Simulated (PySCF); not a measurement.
# M06-L/def2-TZVPPD run of As2 (SMILES [As]#[As])

Aim: the vertical electron affinity of As2 at M06-L/def2-TZVPPD, from 2 runs. The job is set up through a Python script.

The results are computed with PySCF 2.14.0.

5 further runs of the same task are left out: 5 set aside as unsound or not needed. Runs told in other sessions of the task aren't counted.

**What is known from experiment.**

The values describe the free arsenic dimer and come from reference works. For the ground state, X ¹Σg⁺, the compiled equilibrium bond length is 2.103 Å [1] and the compiled harmonic frequency ωe is 429.6 cm⁻¹ [1]. Both refer to the minimum of the potential curve, so a computed bond length and harmonic frequency can be set directly beside them.

The dissociation energy is given as 3.96 eV [1], 91 kcal/mol [3] and 91.6 kcal/mol [4], the last being an old compiled value. The three agree to within 1 kcal/mol, but reference works often draw on the same measurements, so this need not be independent confirmation. The energy is that of breaking the whole triple bond, and the separated atoms have to be computed in their spin-polarised quartet ground state.

The first ionisation potential is compiled as 9.69 eV [2]. It is a difference in total energy between cation and molecule, not an orbital energy.

The enthalpy of formation of the gas from the elements is listed as 53.30 kcal/mol at 0 K [5] and 53.1 kcal/mol at 298.15 K [5]. These are old values and later evaluations are lower, so neither is a sound benchmark. The comparison would also test the description of solid arsenic, the reference state, as much as that of the molecule.

Sources

[1] a printed reference work, on molecular orbitals and spectroscopic parameters of dimers
[2] a printed reference work, on ionic radii, ionisation potentials and electron affinities
[3] a printed reference work, on polar covalent bond energies of small molecules
[4] a printed reference work, on covalent bond energies and electronegativity of elements
[5] a printed reference work, on standard thermochemical data for arsenic and barium compounds

The runs below aren't set against these values.

## (1) The structure to begin with

As2: 2 atoms, total charge 0, spin state singlet. SMILES: `[As]#[As]`. The shape comes from GFN2-xTB, which is rough for such elements, and wasn't checked as a minimum.

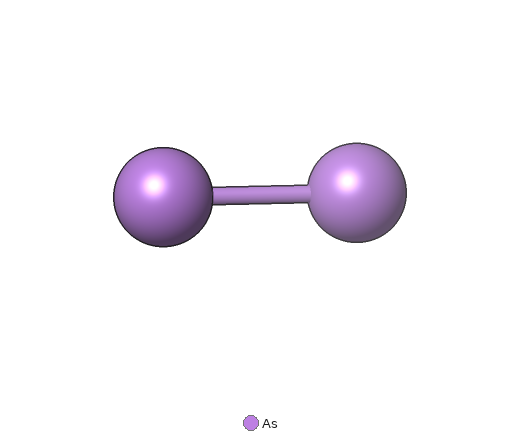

The structure, seen from a chosen angle (arsenic purple).

## (2) A single-point energy at M06-L/def2-TZVPPD

input.py

```python
from pyscf import gto, dft

mol = gto.M(
    atom='As 0.000000 0.000000 0.000000; As 0.000000 0.000000 2.093970',
    basis='def2-tzvppd',
    verbose=3,
    charge=0,
    spin=0,
    max_memory=1860,
)

ks = dft.RKS(mol, xc='m06-l')
ks.grids.level = 5
ks.conv_tol = 1e-10
ks.kernel()
if not ks.converged:
    ks = ks.newton().run(ks.mo_coeff, ks.mo_occ)

e_tot = ks.e_tot
print(f'total energy: {e_tot:.8f} hartree')
```

Run with:

```sh
$ OMP_NUM_THREADS=1 python input.py
```

Standard output:

```text
converged SCF energy = -4471.63960116138
total energy: -4471.63960116 hartree
```

It took 16 s on 1 thread of Arm Neoverse V2, shared host; peak memory 0.57 GiB.

## (3) The doublet anion at the same level

job.py

```python
from pyscf import gto, dft

mol = gto.M(
    atom=[
    ('As', (0.000000, 0.000000, 0.000000)),
    ('As', (0.000000, 0.000000, 2.093970)),
],
    spin=1,
    max_memory=1860,
    basis='def2-tzvppd',
    verbose=3,
    charge=-1,
)

mf = dft.UKS(mol)
mf.xc = 'm06-l'
mf.conv_tol = 1e-10
mf.grids.level = 5
mf.kernel()
if not mf.converged:
    mf = mf.newton().run(mf.mo_coeff, mf.mo_occ)

etot = mf.e_tot
print('E = %.10f Eh' % etot)
```

Run with:

```sh
$ OMP_NUM_THREADS=1 python job.py
```

Standard output:

```text
converged SCF energy = -4471.65510524599  <S^2> = 0.75497579  2S+1 = 2.0049696
E = -4471.6551052460 Eh
```

Run time: 33 s. Hardware: 1 thread of Arm Neoverse V2, shared host; peak memory 0.59 GiB.

## (4) Outcome

Level: M06-L/def2-TZVPPD.

```
                                         quantity           value
                        singlet As2: total energy  -4471.63960 Eh
                       singlet As2: dipole moment          0.00 D
                         singlet As2: HOMO energy        -6.58 eV
                         singlet As2: LUMO energy        -3.10 eV
                       singlet As2: HOMO–LUMO gap         3.48 eV
                      doublet anion: total energy  -4471.65511 Eh
doublet anion: HOMO energy (highest over α and β)         2.14 eV
 doublet anion: LUMO energy (lowest over α and β)         2.52 eV
                              doublet anion: ⟨S²⟩           0.755
vertical electron affinity (to the doublet anion)        0.422 eV
```

In words: At fixed nuclei the extra electron is bound by 0.42 eV (40.7 kJ/mol). The HOMO (doublet anion) lies at positive energy, 2.14 eV, from the functional's self-interaction, a short basis or an electron that isn't bound; only total energies against the neutral tell.
